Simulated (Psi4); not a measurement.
# AsH3 (arsine): PBE/cc-pVTZ (density fitting with cc-pvtz-jkfit, sweep point 4)

What is the vertical singlet–triplet gap of AsH3 (arsine) at PBE/cc-pVTZ (density fitting with cc-pvtz-jkfit, sweep point 4)? 

The calculation is run with Psi4 1.11.

2 further runs of the same task are left out: 2 for a known fault of the program.

**Experimental background.**

The values below, all compiled in reference works, refer to gaseous AsH₃ unless AsD₃ is named. The equilibrium As–H distance from microwave and infrared spectroscopy is 1.511 Å, with an equilibrium H–As–H angle of 92.1° [7]; this geometry is the direct counterpart of an optimised structure. Other compiled distances are 152 pm [6] and 1.5192 ± 0.002 Å, the latter being the lower end of a reported range [5]. Other values for the angle are 91.8° [8] and 91.6° [9]. A rotational constant of 3.723 cm⁻¹ is also listed [15], but it is an old value and lies below the usual B₀, near 3.75 cm⁻¹. The dipole moment is given as 0.22 D [13], which agrees with the usual value, and as 0.20 D [14], which is slightly low. The ⁷⁵As quadrupole coupling constant e²Qq is −160.1 ± 0.4 MHz in AsH₃ and −165.9 ± 0.4 MHz in AsD₃ [13]. Both are old values, and later work on AsH₃ gives a magnitude larger by roughly 2 to 3 MHz, well outside the quoted uncertainty.

The fundamentals of AsH₃ are listed as ν₁ = 2116, ν₂ = 905, ν₃ = 2123 and ν₄ = 1003 cm⁻¹ [13]. A second set, from infrared and Raman spectra of the gas, has ν₁ = 2122, ν₂ = 906 and ν₄ = 1005 cm⁻¹ [12]. For ν₁ the lower value is the closer to modern work, while both values of ν₄ are a few cm⁻¹ too high. For AsD₃ the fundamentals are ν₁ = 1523, ν₂ = 660, ν₃ = 1529 and ν₄ = 714 cm⁻¹ [13]. Anharmonicity matters most for the stretches: harmonic frequencies should lie above the observed ones by roughly 90 cm⁻¹ in AsH₃ and by about half as much in AsD₃. Ultraviolet photoelectron spectroscopy gives two sets of energies for ionisation from the 2a₁ orbital, which leaves the ion in its ²A₁ state. The adiabatic values are 9.89 ± 0.01 and 10.06 ± 0.03 eV, and the vertical ones 10.51 ± 0.01 and 10.58 ± 0.02 eV [11]. The adiabatic pair thus differs by 0.17 eV, far more than the stated uncertainties. For the ²E ion state the adiabatic and vertical energies are 11.9 ± 0.1 and 12.9 ± 0.1 eV [11]. The ultraviolet absorption of the neutral molecule has a maximum at 183 nm [10]. The enthalpy of formation from the elements at 298 K is 15.88 kcal/mol [1], also given as 15.9 kcal/mol [2]; at 0 K it is 17.70 kcal/mol [3]. The standard molar entropy at 298.15 K is 222.78 J/(mol K) [4]. The dissociation energy of the H₂As–H bond is listed as 319.2 kJ/mol [10], which is best read as a bond enthalpy near room temperature. A static well depth would be higher by roughly 20 kJ/mol, mainly because zero-point energy is lost when the bond breaks.

Sources

[1] a printed reference work, on standard thermochemical properties of inorganic compounds
[2] a printed reference work, on standard thermodynamic properties of elements and inorganic compounds
[3] a printed reference work, on standard thermochemical data for arsenic and barium compounds
[4] a printed reference work, on thermodynamic functions of common elements and compounds
[5] a printed reference work, on bonding and structure of organoarsenic and organoantimony compounds
[6] a printed reference work, on bonding and hybridisation in main-group hydrides
[7] a printed reference work, on gas-phase structures of small inorganic molecules
[8] a printed reference work, on bond lengths and angles of gas-phase molecules
[9] a printed reference work, on XH stretching frequencies of simple hydrides
[10] a printed reference work, on structure and properties of AH3 type molecules
[11] a printed reference work, on ultraviolet photoelectron ionization energies of small molecules
[12] a printed reference work, on spectroscopy and analysis of organoarsenic and related compounds
[13] a printed reference work, on properties of arsenic, antimony and bismuth trihydrides
[14] a printed reference work, on dipole moments and liquid properties of inorganic substances
[15] a printed reference work, on rotational constants and geometries of four-atomic molecules

This is context; the session makes no direct comparison.

## (1) The system as given

AsH3: 4 atoms, total charge 0, spin state singlet. SMILES: `[AsH3]`. The shape is that of a PBE0-D4/def2-TZVP optimisation.

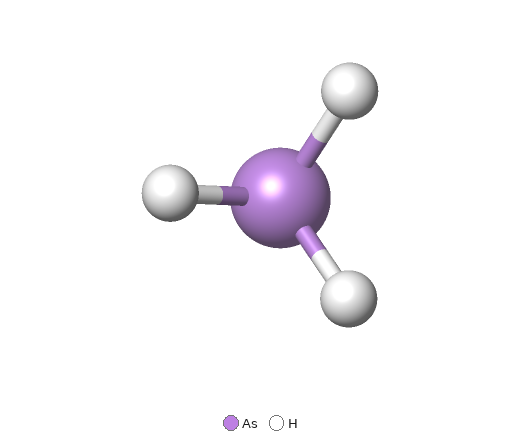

Viewed from a chosen angle; arsenic purple, hydrogen white.

## (2) A single-point energy at PBE/cc-pVTZ (density fitting with cc-pvtz-jkfit, sweep point 4)

Contents of job.inp:

```
memory 1.6 GB

molecule {
  0 1
  As    -0.215800     0.487600    -0.346000
  H      0.349900     0.630300     1.059400
  H     -1.068000    -0.705500     0.061100
  H      0.933900    -0.412500    -0.774500
  units angstrom
  symmetry c1
}

set {
  basis                cc-pVTZ
  reference            rks
  puream               true
  scf_type             df
  dft_radial_points    99
  dft_spherical_points 590
  df_basis_scf         cc-pvtz-jkfit
}

energy("pbe")
print_variables()
```

Started as:

```bash
$ psi4 job.inp job.out -n 1
```

job.out, shortened:

```text
[...]
  Running in c1 symmetry.
[...]
  Nuclear repulsion =   35.153177936618192
[...]
  Multiplicity = 1
[...]
  Nalpha       = 18
  Nbeta        = 18
[...]
    Number of basis functions: 85
[...]
   @DF-RKS iter   1: -2236.20533906771925   -1.78087e+00   2.54428e-02 DIIS/ADIIS
[...]
   @DF-RKS iter   8: -2237.35815559153252   -3.56295e-09   5.51470e-08 DIIS
[...]
    Orbital Energies [Eh]
    ---------------------
    Doubly Occupied:
       1A   -424.125383     2A    -53.205137     3A    -47.586946
       4A    -47.586945     5A    -47.585523     6A     -6.732974
       7A     -4.835646     8A     -4.835646     9A     -4.830932
      10A     -1.510513    11A     -1.510513    12A     -1.507064
      13A     -1.507064    14A     -1.505103    15A     -0.581291
      16A     -0.329601    17A     -0.329598    18A     -0.246996
[...]
  @DF-RKS Final Energy: -2237.35815559153252
   => Energetics <=
    Nuclear Repulsion Energy =             35.1531779366181922
    One-Electron Energy =               -3185.7830141130698394
    Two-Electron Energy =                 997.0306836343413579
    DFT Exchange-Correlation Energy =     -83.7590030494221196
    Empirical Dispersion Energy =           0.0000000000000000
    VV10 Nonlocal Energy =                  0.0000000000000000
    Total Energy =                      -2237.3581555915325225
[...]
 Multipole Moments:
 ------------------------------------------------------------------------------------
     Multipole            Electronic (a.u.)      Nuclear  (a.u.)        Total (a.u.)
 ------------------------------------------------------------------------------------
 L = 1.  Multiply by 2.5417464519 to convert [e a0] to [Debye]
 Dipole X            :         -0.8256846            0.8719188            0.0462341
 Dipole Y            :          1.8656872           -1.9702011           -0.1045138
 Dipole Z            :         -1.3238218            1.3979791            0.0741574
 Magnitude           :                                                    0.1362353
[...]
```

Run time: 7.8 s. Hardware: 1 thread of Intel Xeon 6975P-C (Granite Rapids), shared host; peak memory 1.2 GiB.

## (3) The triplet

Contents of ash3.dat:

```
memory 1600 mb

molecule m {
  0 3
  As    -0.215800     0.487600    -0.346000
  H      0.349900     0.630300     1.059400
  H     -1.068000    -0.705500     0.061100
  H      0.933900    -0.412500    -0.774500
  symmetry c1
}

set {
  basis cc-pVTZ
  reference uks
  puream true
  scf_type df
  dft_radial_points 99
  dft_spherical_points 590
  df_basis_scf cc-pvtz-jkfit
  maxiter 150
}

e_tot = energy("pbe")
```

Started as:

```bash
$ psi4 -i ash3.dat -o ash3.out -n 1
```

ash3.out, shortened:

```text
[...]
  Running in c1 symmetry.
[...]
  Nuclear repulsion =   35.153177936618192
[...]
  Multiplicity = 3
[...]
  Nalpha       = 19
  Nbeta        = 17
[...]
    Number of basis functions: 85
[...]
   @DF-UKS iter   1: -2236.10899444709867   -1.68452e+00   2.45063e-02 ADIIS/DIIS
[...]
   @DF-UKS iter  14: -2237.14247470379587   -2.50233e-07   5.72732e-07 DIIS
[...]
   @S^2 Observed:                2.004342264E+00
[...]
    Orbital Energies [Eh]
    ---------------------
    Alpha Occupied:
       1A   -424.173935     2A    -53.251087     3A    -47.634759
       4A    -47.632842     5A    -47.631024     6A     -6.781700
       7A     -4.888559     8A     -4.883254     9A     -4.877209
      10A     -1.562152    11A     -1.561697    12A     -1.557726
      13A     -1.552677    14A     -1.551997    15A     -0.620874
      16A     -0.358603    17A     -0.354571    18A     -0.316194
      19A     -0.052703
    Alpha Virtual:
      20A     -0.045093    21A     -0.013593    22A      0.138333
      23A      0.138869    24A      0.143865    25A      0.171005
[...]
  @DF-UKS Final Energy: -2237.14247470379587
   => Energetics <=
    Nuclear Repulsion Energy =             35.1531779366181922
    One-Electron Energy =               -3184.0685100785913164
    Two-Electron Energy =                 995.5251629852882616
    DFT Exchange-Correlation Energy =     -83.7523055471110212
    Empirical Dispersion Energy =           0.0000000000000000
    VV10 Nonlocal Energy =                  0.0000000000000000
    Total Energy =                      -2237.1424747037958696
[...]
 Multipole Moments:
 ------------------------------------------------------------------------------------
     Multipole            Electronic (a.u.)      Nuclear  (a.u.)        Total (a.u.)
 ------------------------------------------------------------------------------------
 L = 1.  Multiply by 2.5417464519 to convert [e a0] to [Debye]
 Dipole X            :         -0.9130914            0.8719188           -0.0411726
 Dipole Y            :          1.9714318           -1.9702011            0.0012307
 Dipole Z            :         -1.4117808            1.3979791           -0.0138017
 Magnitude           :                                                    0.0434417
[...]
```

Wall time 13 s (1 thread of Intel Xeon 6975P-C (Granite Rapids), shared host); peak memory 1.2 GiB.

## (4) Outcome

Level: PBE/cc-pVTZ (density fitting with cc-pvtz-jkfit, sweep point 4).

| quantity | value |
| --- | --- |
| singlet: total energy | -2237.35816 Eh |
| singlet: dipole moment | 0.35 D |
| singlet: HOMO energy | -6.72 eV |
| singlet: LUMO energy | -0.28 eV |
| singlet: HOMO–LUMO gap | 6.44 eV |
| triplet: total energy | -2237.14247 Eh |
| triplet: dipole moment | 0.11 D |
| triplet: HOMO energy (highest over α and β) | -1.43 eV |
| triplet: ⟨S²⟩ | 2.004 |
| vertical energy of the triplet above the singlet | 5.869 eV |

**Reading.** At this shape the triplet lies 5.87 eV (135 kcal/mol) above the singlet.
